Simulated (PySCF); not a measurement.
**One shape, several levels: SiHCl3 (trichlorosilane)**

We compute a comparison of 6 runs (HF/3-21G, B3LYP/6-31G*, BLYP/def2-SVPD, M06-2X/def2-SVPD, M06-L/def2-SVPD, SVWN5/def2-SVPD) of SiHCl3 (trichlorosilane). 

The calculation is run with PySCF 2.14.0.

1 further run of the same task is left out (set aside as unsound or not needed).

**Experimental background.**

Q: What are the ionisation energies?
A: Photoelectron spectroscopy gives compiled vertical values of 11.94 eV for the a₂ chlorine lone pair and 14.75 eV for the e Si–Cl σ orbital [1].

Q: What is known of the structure and charge distribution?
A: Reference works give an Si–Cl bond length of 2.02 Å, an old value [5], and a total dipole moment of 0.86 D [2].

Q: Where do the Si–H vibrations lie?
A: Older compiled values put the stretch at 2256 cm⁻¹ and the doubly degenerate bend at 802 cm⁻¹ [6]. Later gas-phase values for the bend are about 10 cm⁻¹ higher. The stretch is tabulated as ω_e but is an observed fundamental; anharmonicity places the harmonic wavenumber roughly 70–80 cm⁻¹ above it.

Q: How strong is the Si–H bond?
A: An older compiled dissociation energy is 91.3 kcal/mol at 298 K [4]; later determinations are higher. Zero-point energy, partly offset by the thermal terms, makes the purely electronic dissociation energy larger than the 298 K value by roughly 4 kcal/mol.

Q: How readily do radicals abstract the hydrogen?
A: Arrhenius fits to gas kinetics give compiled activation energies of 4.3 kcal/mol for CH₃, forming CH₄ and SiCl₃, and 6.0 kcal/mol for CF₃, forming CHF₃ and SiCl₃ [3]. These are temperature coefficients of the rate, not classical barrier heights.

Sources

[1] a printed reference work, on photoelectron ionization energies of small inorganic molecules
[2] a printed reference work, on dielectric and dipole properties of inorganic substances
[3] a printed reference work, on gas-phase hydrogen abstraction by radicals from silanes
[4] a printed reference work, on bond dissociation energies of polyatomic molecules
[5] a printed reference work, on covalent bond distances in inorganic molecules
[6] a printed reference work, on molecular constants of gaseous chlorine compounds

The runs below aren't set against these values.

## Step 1: The structure to begin with

SiHCl3: 5 atoms, total charge 0, spin state singlet. SMILES: `Cl[SiH](Cl)Cl`. Geometry: relaxed at PBE0-D4/def2-TZVP.

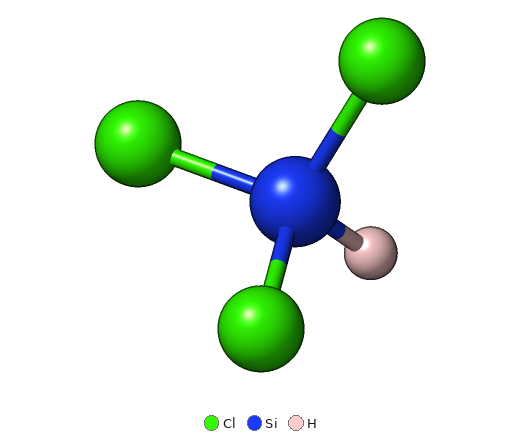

The structure, seen from a chosen angle (chlorine green, silicon blue, hydrogen pink).

## Step 2: The energy at HF/3-21G (run 1)

Input file job.py:

```python
from pyscf import gto, scf

mol = gto.Mole()
mol.atom = '''
Cl   1.690930  -0.571430   0.891880
Si  -0.081300  -0.012690   0.075440
Cl   0.017700   1.933700  -0.491290
Cl  -0.476020  -1.170520  -1.544190
H   -1.151310  -0.179060   1.068150
'''
mol.verbose = 3
mol.max_memory = 1860
mol.charge = 0
mol.basis = '3-21g'
mol.build()

mf = scf.RHF(mol)
mf.conv_tol = 1e-10
mf.kernel()
if not mf.converged:
    mf = mf.newton().run(mf.mo_coeff, mf.mo_occ)

e_final = mf.e_tot
print('E = %.10f Eh' % e_final)
```

Launch:

```bash
$ OMP_NUM_THREADS=1 python job.py
```

Log:

```text
converged SCF energy = -1659.97071605097
E = -1659.9707160510 Eh
```

Run time: 0.81 s. Hardware: 1 thread of Arm Neoverse V1, shared host; peak memory 0.11 GiB.

## Step 3: The energy at B3LYP/6-31G(d) (spherical functions) (run 2)

Input file calc.py:

```python
from pyscf import gto, dft

mol = gto.M(
    atom='''
Cl     1.690930    -0.571430     0.891880
Si    -0.081300    -0.012690     0.075440
Cl     0.017700     1.933700    -0.491290
Cl    -0.476020    -1.170520    -1.544190
H     -1.151310    -0.179060     1.068150
''',
    spin=0,
    charge=0,
    max_memory=1860,
    basis='6-31g*',
    verbose=4,
)

ks = dft.RKS(mol, xc='b3lyp')
ks.conv_tol = 1e-10
ks.grids.level = 5
ks.kernel()
if not ks.converged:
    ks = ks.newton().run(ks.mo_coeff, ks.mo_occ)

energy = ks.e_tot
print('E(%s) = %.9f' % ('B3LYP', energy))
```

Launch:

```bash
$ OMP_NUM_THREADS=1 python calc.py
```

Log:

```text
PySCF version 2.14.0

[... 71 lines left out ...]
converged SCF energy = -1670.81628772498
E(B3LYP) = -1670.816287725
```

Wall time 13 s (1 thread of Arm Neoverse V1, shared host); peak memory 0.39 GiB.

Runs 3 to 4 aren't shown in full; the table further down has their settings and results.

## Step 4: A single-point energy at M06-L/def2-SVPD (run 5)

Input file calc.py:

```python
# Cl[SiH](Cl)Cl
from pyscf import gto, dft

mol = gto.Mole()
mol.atom = '''
Cl       1.690930      -0.571430       0.891880
Si      -0.081300      -0.012690       0.075440
Cl       0.017700       1.933700      -0.491290
Cl      -0.476020      -1.170520      -1.544190
H       -1.151310      -0.179060       1.068150
'''
mol.max_memory = 1860
mol.verbose = 4
mol.charge = 0
mol.basis = 'def2-svpd'
mol.spin = 0
mol.build()

myscf = dft.RKS(mol)
myscf.xc = 'm06-l'
myscf.conv_tol = 1e-10
myscf.grids.level = 5
myscf.kernel()
if not myscf.converged:
    myscf = myscf.newton().run(myscf.mo_coeff, myscf.mo_occ)

etot = myscf.e_tot
print('E = %.10f Eh' % etot)
```

Launch:

```bash
$ OMP_NUM_THREADS=1 python calc.py
```

Log:

```text
PySCF version 2.14.0

[... 73 lines left out ...]
converged SCF energy = -1670.35046047499
E = -1670.3504604750 Eh
```

It took 42 s on 1 thread of Arm Neoverse V1, shared host; peak memory 0.63 GiB.

## Step 5: The energy at SVWN5/def2-SVPD (run 6)

Input file input.xyz:

```xyz
5
Cl3HSi
Cl     1.690930    -0.571430     0.891880
Si    -0.081300    -0.012690     0.075440
Cl     0.017700     1.933700    -0.491290
Cl    -0.476020    -1.170520    -1.544190
H     -1.151310    -0.179060     1.068150
```

Input file calc.py:

```python
# Cl[SiH](Cl)Cl
from pyscf import gto, dft

molecule = gto.Mole()
molecule.atom = 'input.xyz'
molecule.max_memory = 1860
molecule.spin = 0
molecule.verbose = 4
molecule.basis = 'def2-svpd'
molecule.build()

ks = dft.RKS(molecule, xc='svwn')
ks.grids.level = 5
ks.conv_tol = 1e-10
ks.kernel()
if not ks.converged:
    ks = ks.newton().run(ks.mo_coeff, ks.mo_occ)

e_final = ks.e_tot
print(f'total energy: {e_final:.8f} hartree')
```

Launch:

```bash
$ OMP_NUM_THREADS=1 python calc.py
```

Log:

```text
PySCF version 2.14.0

[... 73 lines left out ...]
converged SCF energy = -1664.73303210164
total energy: -1664.73303210 hartree
```

It took 12 s on 1 thread of Arm Neoverse V1, shared host; peak memory 0.41 GiB.

## Step 6: All runs side by side

```
run                               level  integration grid   energy (Eh)  dipole moment (D)  HOMO energy (eV)  LUMO energy (eV)  wall time
  1                            HF/3-21G                 –  -1659.970716               2.08            -13.29              2.95     0.81 s
  2  B3LYP/6-31G* (spherical functions)                 5  -1670.816288               1.08             -9.11             -0.33       13 s
  3                      BLYP/def2-SVPD                 5  -1670.313254               0.81             -7.90             -1.25       19 s
  4                    M06-2X/def2-SVPD                 5  -1670.288190               0.95            -10.83              0.35       40 s
  5                     M06-L/def2-SVPD                 5  -1670.350460               0.88             -8.41             -0.93       42 s
  6                     SVWN5/def2-SVPD                 5  -1664.733032               0.85             -8.20             -1.53       12 s
```

## Step 7: Outcome

| quantity | value |
| --- | --- |
| run 6: total energy | -1664.73303 Eh |
| run 6: dipole moment | 0.85 D |
| run 6: HOMO energy | -8.20 eV |
| run 6: LUMO energy | -1.53 eV |
| run 6: HOMO–LUMO gap | 6.66 eV |

**Reading.** The dipole moment (its size) runs from 0.81 D (BLYP/def2-SVPD) to 2.08 D (HF/3-21G). The two ends differ in method and basis. The HOMO–LUMO gap runs from 6.66 eV (BLYP/def2-SVPD) to 16.24 eV (HF/3-21G). Totals of different functionals can't be ranked against each other. All runs together took 2.1 min, the longest 42 s.
